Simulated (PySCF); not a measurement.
# PF3 (SMILES FP(F)F): PBE0/STO-6G

What is the vertical singlet–triplet gap of PF3 at PBE0/STO-6G? 

The calculation is run with PySCF 2.14.0.

10 further runs of the same task are left out: 3 that didn't finish, 7 set aside as unsound or not needed.

**What is known from experiment.**

These values describe the free PF₃ molecule in the gas phase, a pyramidal symmetric top, and all come from reference works. The rotational constant for the axes perpendicular to the symmetry axis (A = B) is 7819.9 MHz, compiled from rotational spectroscopy [5]. Another compilation gives 0.260847 cm⁻¹ [4], which on conversion agrees to about 0.1 MHz.

All four fundamentals appear in two compilations each. The symmetric stretch ν₁ (A₁) is put at 893.2 cm⁻¹ [2] and 892 cm⁻¹ [3], and the symmetric bend ν₂ (A₁) at 486.5 cm⁻¹ [2] and 487 cm⁻¹ [3]. The degenerate stretch ν₃ (E) is put at 858.4 cm⁻¹ [2] and 860 cm⁻¹ [1], and the degenerate bend ν₄ (E) at 345.6 cm⁻¹ [2] and 344 cm⁻¹ [1]. Within each pair the difference is below 2 cm⁻¹. Because these are observed fundamentals, harmonic wavenumbers calculated for the static molecule should lie higher, by roughly 10 cm⁻¹ for the stretches.

The dipole moment is given as 1.03 D [9] and 1.0 D [7]. For the geometry, one work gives a P–F length of 157 pm and an F–P–F angle of 97.7° [6]. Another gives a length of 1.56 Å, from gas electron diffraction or microwave work [8].

The first ionisation energy is 12.30 eV [13]. This matches the vertical energy usually reported for PF₃; the adiabatic energy is lower. The electron affinity is given as −1 eV [13], the negative sign meaning that the anion lies above the neutral molecule and a free electron.

The enthalpy of formation is less settled. The standard value for the gas is given as −958.4 kJ/mol [10], whereas other compilations have about −919 kJ/mol. A value of −944.8 kJ/mol, derived from the reaction of CaF₂ with PCl₃ [12], is 13.6 kJ/mol less negative than the first. An older value for the ideal gas, formed from the elements at 0 K, is −224.0 ± 0.9 kcal/mol [11]. Any comparison must use the same reference form of phosphorus, since red phosphorus lies below white by roughly 18 kJ/mol per mole of atoms.

Three geometric values are doubtful. A P–F length of 1.54 Å [7] is an old value and is short against the usual 1.57 Å. The accompanying F–P–F angle of 104° [7] is also old and is clearly too wide, the usual angle being about 97.8°. An angle of 96.9°, from gas electron diffraction or microwave work [8], is much closer but still slightly low, and later gas-phase work favours the larger angle.

Sources

[1] a printed reference work, on vibrational frequencies and rotational constants of small molecules
[2] a printed reference work, on vibrational frequencies of pyramidal inorganic molecules and ions
[3] a printed reference work, on rotational constants, vibrational frequencies and rotation barriers of molecules
[4] a printed reference work, on rotational constants and geometries of four-atomic molecules
[5] a printed reference work, on rotational energy levels of symmetric rotor molecules
[6] a printed reference work, on bonding and geometry of period 3 fluorides
[7] a printed reference work, on dipole moments and bond data of small molecules
[8] a printed reference work, on shapes of AB3 molecules and bond angles
[9] a printed reference work, on dielectric and dipole properties of inorganic substances
[10] a printed reference work, on standard thermodynamic properties of inorganic substances
[11] a printed reference work, on enthalpies of formation of small gas molecules
[12] a printed reference work, on thermochemistry and electrode potentials of phosphorus compounds
[13] a printed reference work, on absolute electronegativity and hardness of atoms and ligands

The runs below aren't set against these values.

## (1) The system as given

The species is PF3 (4 atoms), meant as a singlet with charge 0. SMILES: `FP(F)F`. The shape is that of a GFN2-xTB optimisation.

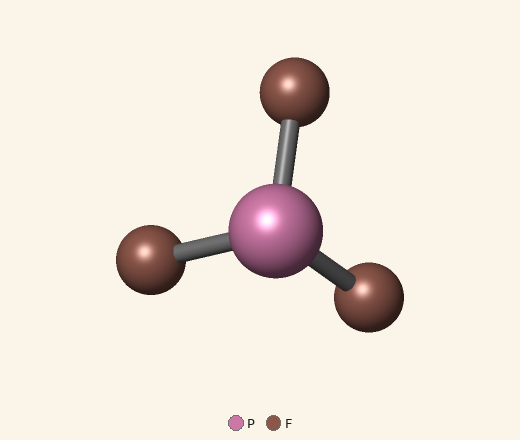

The structure, seen from a chosen angle (phosphorus pink, fluorine brown).

## (2) A single-point energy at PBE0/STO-6G

input.py

```python
from pyscf import gto, dft

mol = gto.Mole()
mol.atom = '''
P     -0.008749     0.009619     1.213752
F      2.550393    -0.055860    -0.383898
F     -1.225468     2.230349    -0.431217
F     -1.316194    -2.184108    -0.398638
'''
mol.unit = 'bohr'
mol.max_memory = 1860
mol.basis = 'sto-6g'
mol.verbose = 3
mol.spin = 0
mol.build()

mf = dft.RKS(mol, xc='pbe0')
mf.conv_tol = 1e-10
mf.grids.level = 5
mf.kernel()
if not mf.converged:
    mf = mf.newton().run(mf.mo_coeff, mf.mo_occ)

energy = mf.e_tot
print('E(%s) = %.9f' % ('PBE0', energy))
```

Command:

```bash
$ OMP_NUM_THREADS=1 python input.py
```

Output:

```text
converged SCF energy = -637.72423531181
E(PBE0) = -637.724235312
```

Run time: 4.2 s. Hardware: 1 thread of Arm Neoverse V1, shared host; peak memory 0.22 GiB.

## (3) The triplet at the same level

job.py

```python
from pyscf import gto, dft

mol = gto.M(
    atom='P -0.004630 0.005090 0.642290; F 1.349610 -0.029560 -0.203150; F -0.648490 1.180250 -0.228190; F -0.696500 -1.155780 -0.210950',
    charge=0,
    verbose=4,
    max_memory=1860,
    basis='sto-6g',
    spin=2,
)

myscf = dft.UKS(mol, xc='pbe0')
myscf.conv_tol = 1e-10
myscf.grids.level = 5
myscf.kernel()
if not myscf.converged:
    myscf = myscf.newton().run(myscf.mo_coeff, myscf.mo_occ)

energy = myscf.e_tot
print('E(%s) = %.9f' % ('PBE0', energy))
```

Command:

```bash
$ OMP_NUM_THREADS=1 python job.py
```

Output:

```text
PySCF version 2.14.0

[INPUT] num. atoms = 4
[INPUT] num. electrons = 42
[INPUT] charge = 0
[INPUT] spin (= nelec alpha-beta = 2S) = 2
[INPUT] symmetry False subgroup None
[INPUT] Mole.unit = angstrom
[INPUT] Symbol           X                Y                Z      unit          X                Y                Z       unit  Magmom
[INPUT]  1 P     -0.004630000000   0.005090000000   0.642290000000 AA   -0.008749431957   0.009618705974   1.213752192547 Bohr   0.0
[INPUT]  2 F      1.349610000000  -0.029560000000  -0.203150000000 AA    2.550393274974  -0.055860304242  -0.383897862205 Bohr   0.0
[INPUT]  3 F     -0.648490000000   1.180250000000  -0.228190000000 AA   -1.225468494519   2.230349258518  -0.431216604365 Bohr   0.0
[INPUT]  4 F     -0.696500000000  -1.155780000000  -0.210950000000 AA   -1.316194245760  -2.184107660250  -0.398637725977 Bohr   0.0

nuclear repulsion = 189.190298308544
number of shells = 14
number of NR pGTOs = 144
number of NR cGTOs = 24
basis = sto-6g
ecp = {}

[... 31 lines left out ...]
[... the frontier-level lines of each cycle are left out ...]
[... 9 lines left out ...]
[... 11 lines left out ...]
[... 11 lines left out ...]
[... 11 lines left out ...]
[... 11 lines left out ...]
[... 11 lines left out ...]
[... 11 lines left out ...]
[... 11 lines left out ...]
[... 11 lines left out ...]
[... 11 lines left out ...]
[... 5 lines left out ...]

cycle= 21 E= -637.452306769739  delta_E= -6.57e-07  |g|= 9.08e-05  |ddm|= 0.00299


cycle= 22 E= -637.452306784094  delta_E= -1.44e-08  |g|= 8.59e-06  |ddm|= 0.000518


cycle= 23 E= -637.452306783754  delta_E= 3.39e-10  |g|= 4.15e-06  |ddm|= 0.00108


cycle= 24 E= -637.452306784286  delta_E= -5.31e-10  |g|= 4.45e-06  |ddm|= 0.00142


cycle= 25 E= -637.452306784308  delta_E= -2.18e-11  |g|= 3.21e-07  |ddm|= 7.8e-05


Extra cycle  E= -637.452306784309  delta_E= -1.14e-12  |g|= 4.08e-07  |ddm|= 4.09e-06
converged SCF energy = -637.452306784309  <S^2> = 2.0041783  2S+1 = 3.0027842
E(PBE0) = -637.452306784
```

It took 14 s on 1 thread of Arm Neoverse V1, shared host; peak memory 0.23 GiB.

## (4) Summary of results

Level: PBE0/STO-6G.

| quantity | value |
| --- | --- |
| singlet: total energy | -637.72424 Eh |
| singlet: dipole moment | 1.14 D |
| singlet: HOMO energy | -4.43 eV |
| singlet: LUMO energy | 5.94 eV |
| singlet: HOMO–LUMO gap | 10.38 eV |
| triplet: total energy | -637.45231 Eh |
| triplet: dipole moment | 1.08 D |
| triplet: ⟨S²⟩ | 2.004 |
| vertical energy of the triplet above the singlet | 7.400 eV |

**Reading.** At this shape the triplet lies 7.40 eV (171 kcal/mol) above the singlet. In a minimal basis such a difference can be off by several eV, whatever the method. Mulliken charges (singlet) run from -0.25 on F2 to +0.75 on P1; they depend strongly on the basis. Mulliken charges (triplet) run from -0.21 on F2 to +0.59 on P1.
